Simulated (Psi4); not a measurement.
# SiH3Br (SiBrH3): a chain of runs

Wanted: a structure relaxation (CAM-B3LYP/3-21G), then the harmonic vibrations of SiH3Br (SiBrH3). 

Program for the calculation: Psi4 1.11.

**Experimental background.**

All values here refer to gaseous SiH₃Br and are taken from reference compilations.

Microwave spectroscopy gives the Si–Br bond length. One compilation lists 2.210 Å [4]; another lists 2.209 Å [3], an old value that is labelled as an equilibrium length but is probably an effective one. An effective length includes zero-point motion and would normally exceed the minimum-energy distance by a few thousandths of an ångström, more than the difference between the two entries.

Four of the molecule's six fundamentals, all from vibrational spectroscopy, are given here. The two Si–H stretches nearly coincide, with the symmetric ν₁ (a₁) at 2200 cm⁻¹ and the degenerate ν₄ (e) at 2196 cm⁻¹ [2]. The symmetric SiH₃ deformation ν₂ (a₁) lies at 930 cm⁻¹, and the Si–Br stretch ν₃ (a₁) at 430 cm⁻¹ [2]. These are observed transitions, not harmonic frequencies. Anharmonicity matters most for the Si–H stretches, whose harmonic wavenumbers lie higher by roughly 80 cm⁻¹, far more than the separation of ν₁ and ν₄.

Gas-phase measurement of the electric dipole moment gives a total of 1.33 ± 0.03 D [1].

Photoelectron spectroscopy of the gas gives a Si 2p binding energy of 108.0 eV [5], quoted as one energy for the 2p level as a whole.

Sources

[1] a printed reference work, on gas-phase electric dipole moments of inorganic molecules
[2] a printed reference work, on vibrational frequencies of small polyatomic molecules
[3] a printed reference work, on microwave rotational spectra and molecular bond lengths
[4] a printed reference work, on gas-phase molecular structures of inorganic molecules
[5] a printed reference work, on core-level binding energies from photoelectron spectroscopy

This is context; the session makes no direct comparison.

## (1) Starting point

SiH3Br has 5 atoms, charge 0, and is taken as a singlet. SMILES: `[H][Si]([H])([H])Br`. Geometry: relaxed at GFN2-xTB. The run starts from this shape.

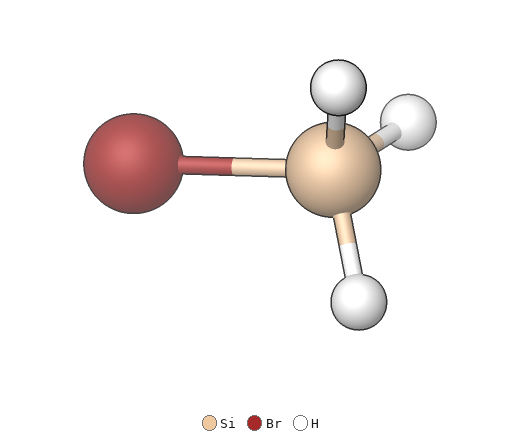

The structure, seen from a chosen angle (silicon light orange, bromine red, hydrogen white).

## (2) A structure relaxation at CAM-B3LYP/3-21G (density fitting) (run 1)

Input file brh3si.dat:

```
memory 1.6 GB

molecule system {
  0 1
  Si
  Br 1 2.210396
  H 1 1.453598 2 105.55095
  H 1 1.45351 3 113.03313 2 114.95651
  H 1 1.453458 4 113.04727 3 -130.02974
  units angstrom
}

set {
  basis 3-21G
  geom_maxiter 60
}

opt("cam-b3lyp")
```

On the command line:

```sh
psi4 -n 1 brh3si.dat brh3si.out
```

brh3si.out:

```text
[...]
  Running in c1 symmetry.
[...]
  Nuclear repulsion =  152.061522797583905
[...]
  Multiplicity = 1
[...]
  Nalpha       = 26
  Nbeta        = 26
[...]
    Number of basis functions: 42
[...]
   @DF-RKS iter   1: -2851.55747123739457   -1.44412e+00   1.08495e-02 ADIIS/DIIS
[...]
   @DF-RKS iter   6: -2851.65165582784266   -2.27374e-12   1.19695e-09 DIIS
[...]
  @DF-RKS Final Energy: -2851.65165582784266
   => Energetics <=
    Nuclear Repulsion Energy =            144.7065075042743842
    One-Electron Energy =               -4260.8124856903395994
    Two-Electron Energy =                1352.6222398704314855
    DFT Exchange-Correlation Energy =     -88.1679175122096410
    Empirical Dispersion Energy =           0.0000000000000000
    VV10 Nonlocal Energy =                  0.0000000000000000
    Total Energy =                      -2851.6516558278431148
[...]
 Multipole Moments:
 ------------------------------------------------------------------------------------
     Multipole            Electronic (a.u.)      Nuclear  (a.u.)        Total (a.u.)
 ------------------------------------------------------------------------------------
 L = 1.  Multiply by 2.5417464519 to convert [e a0] to [Debye]
 Dipole X            :          0.0000602           -0.0000438            0.0000164
 Dipole Y            :         -0.0001163            0.0000857           -0.0000305
 Dipole Z            :         10.8056724          -11.6635889           -0.8579165
 Magnitude           :                                                    0.8579165
[...]
  -Total Gradient:
     Atom            X                  Y                   Z
    ------   -----------------  -----------------  -----------------
       1        0.000002319795    -0.000004977827    -0.000052182600
       2       -0.000000593067     0.000000982131     0.000044305525
       3       -0.000000592476     0.000008825043    -0.000012437687
       4       -0.000008650920    -0.000000459253    -0.000012681801
       5        0.000008048631    -0.000001265506    -0.000012117675
[...]
    Final optimized geometry and variables:
    Molecular point group: c1
    Full point group: C1
    Geometry (in Angstrom), charge = 0, multiplicity = 1:
    SI
    BR            1    2.328443
    H             1    1.485727      2  108.408964
    H             1    1.485724      3  110.509333      2  118.677368
    H             1    1.485721      4  110.513038      3 -122.641284
    Psi4 run time: 0:00:17.10
[...]
```

On the terminal:

```text
Optimizer: Optimization complete!
```

Run time: 19 s. Hardware: 1 thread of Intel Xeon Platinum 8375C at 2.90GHz (Ice Lake), shared host; peak memory 0.38 GiB.

Step by step:

```
step  energy from the first frame kept (eV)  largest force (eV/Å)
   0                                 0.0000                1.9969
   1                                -0.1656                0.2452
   2                                -0.1721                0.1309
   3                                -0.1730                0.0828
   4                                -0.1732                0.0240
   5                                -0.1732                0.0027
```

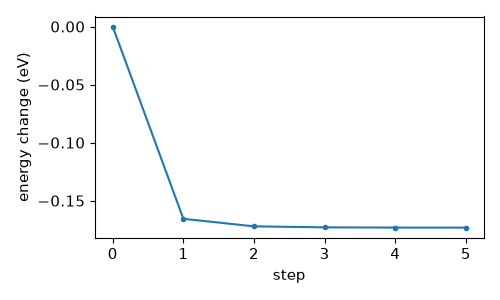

Energy along the run.

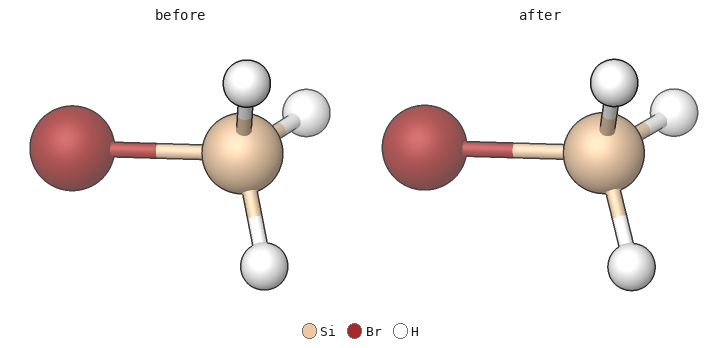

Before and after, at one scale.

After the run. Bond lengths: Si1–Br2 2.328 Å, Si1–H3 1.486 Å, Si1–H4 1.486 Å, Si1–H5 1.486 Å. Angles: Br2–Si1–H3 108.4°, Br2–Si1–H4 108.4°, Br2–Si1–H5 108.4°, H3–Si1–H4 110.5°, H3–Si1–H5 110.5°, H4–Si1–H5 110.5°.

## (3) The harmonic vibrations at CAM-B3LYP/3-21G (density fitting) (run 2)

Input file calc.py:

```python
import psi4

psi4.set_memory('1600 MB')
psi4.set_num_threads(1)
psi4.core.set_output_file('brh3si.out', False)

molecule = psi4.geometry("""
0 1
Si    -0.002212     0.002695    -0.290019
Br     0.013410    -0.020090     2.038260
H      1.404296     0.012527    -0.768582
H     -0.714580     1.225457    -0.742523
H     -0.705710    -1.216080    -0.766512
symmetry c1
""")

psi4.set_options(dict(basis='3-21G', t=400.0, rotational_symmetry_number=3))

E = psi4.frequencies("cam-b3lyp", molecule=molecule)
print(f'total energy {E:.8f} hartree = {E * 27.211386:.5f} eV')
```

On the command line:

```sh
python calc.py
```

brh3si.out, shortened:

```text
[...]
  Running in c1 symmetry.
[...]
  Nuclear repulsion =  144.706507653307511
[...]
  Multiplicity = 1
[...]
  Nalpha       = 26
  Nbeta        = 26
[...]
    Number of basis functions: 42
[...]
   @DF-RKS iter   1: -2851.55881852574748   -1.58331e+00   1.09809e-02 ADIIS/DIIS
[...]
   @DF-RKS iter   9: -2851.65165476034917   -3.18323e-12   1.75437e-09 DIIS
[...]
  @DF-RKS Final Energy: -2851.65165476034917
   => Energetics <=
    Nuclear Repulsion Energy =            144.7063718937564545
    One-Electron Energy =               -4260.8122084553278910
    Two-Electron Energy =                1352.6220928591162647
    DFT Exchange-Correlation Energy =     -88.1679110578933347
    Empirical Dispersion Energy =           0.0000000000000000
    VV10 Nonlocal Energy =                  0.0000000000000000
    Total Energy =                      -2851.6516547603487197
[...]
 Multipole Moments:
[...]
  -Total Gradient:
     Atom            X                  Y                   Z
    ------   -----------------  -----------------  -----------------
       1       -0.000002602538     0.000283952218    -0.000046202329
       2        0.000001019729     0.000054399275     0.000044744305
       3        0.000008381973    -0.000020342512    -0.000015287663
       4        0.000077476659    -0.000147287571     0.000100133292
       5       -0.000084779182    -0.000171296787    -0.000133584815
[...]
  ==> Harmonic Vibrational Analysis <==
[...]
  Freq [cm^-1]                 376.5859            620.6870            622.4213
[...]
  IR activ [km/mol]            24.3078             24.8053             24.8395
[...]
  Freq [cm^-1]                 927.3605            929.3225            933.9042
[...]
  IR activ [km/mol]            60.5884             59.7737             330.1270
[...]
  Freq [cm^-1]                2257.5187           2276.6477           2276.8309
[...]
  IR activ [km/mol]            53.8205             106.8429            106.9007
[...]
  Total E_0, Enthalpy at 0 [K]                                                        -2851.62609177 [Eh]
[...]
  Total H, Enthalpy at  400.00 [K]                                                    -2851.61927684 [Eh]
[...]
  Total G, Gibbs energy at  400.00 [K]                                                -2851.66210657 [Eh]
[...]
```

The script printed:

```text
Warning: used thermodynamics relations inappropriate for low-frequency modes: ['376.5859' '620.6870' '622.4213']
total energy -2851.65165572 hartree = -77597.39394 eV
```

Run time: 81 s. Hardware: 1 thread of Intel Xeon Platinum 8375C at 2.90GHz (Ice Lake), shared host; peak memory 0.4 GiB.

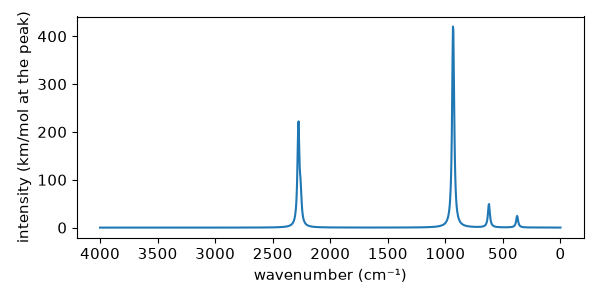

Harmonic infrared spectrum, unscaled, lines broadened by 10 cm⁻¹.

## (4) Summary of results

| quantity | value |
| --- | --- |
| run 1, CAM-B3LYP/3-21G: total energy at the end | -2851.65166 Eh |
| run 1, CAM-B3LYP/3-21G: dipole moment | 2.18 D |
| run 1, CAM-B3LYP/3-21G: HOMO energy | -9.25 eV |
| run 1, CAM-B3LYP/3-21G: LUMO energy | 0.36 eV |
| run 1, CAM-B3LYP/3-21G: HOMO–LUMO gap | 9.62 eV |
| run 2, CAM-B3LYP/3-21G: lowest harmonic wavenumber | 377 cm⁻¹ |
| run 2, CAM-B3LYP/3-21G: highest harmonic wavenumber | 2277 cm⁻¹ |
| run 2, CAM-B3LYP/3-21G: zero-point energy | 67.1 kJ/mol |
| run 2, CAM-B3LYP/3-21G: ideal-gas entropy at 400 K (symmetry number 3 as used) | 67.2 cal/(mol K) |

**Reading.** The optimisation (run 1, CAM-B3LYP/3-21G) took 6 steps and changed the energy by -0.173 eV. All 9 modes (run 2, CAM-B3LYP/3-21G) are real, so the shape is a minimum at this level.
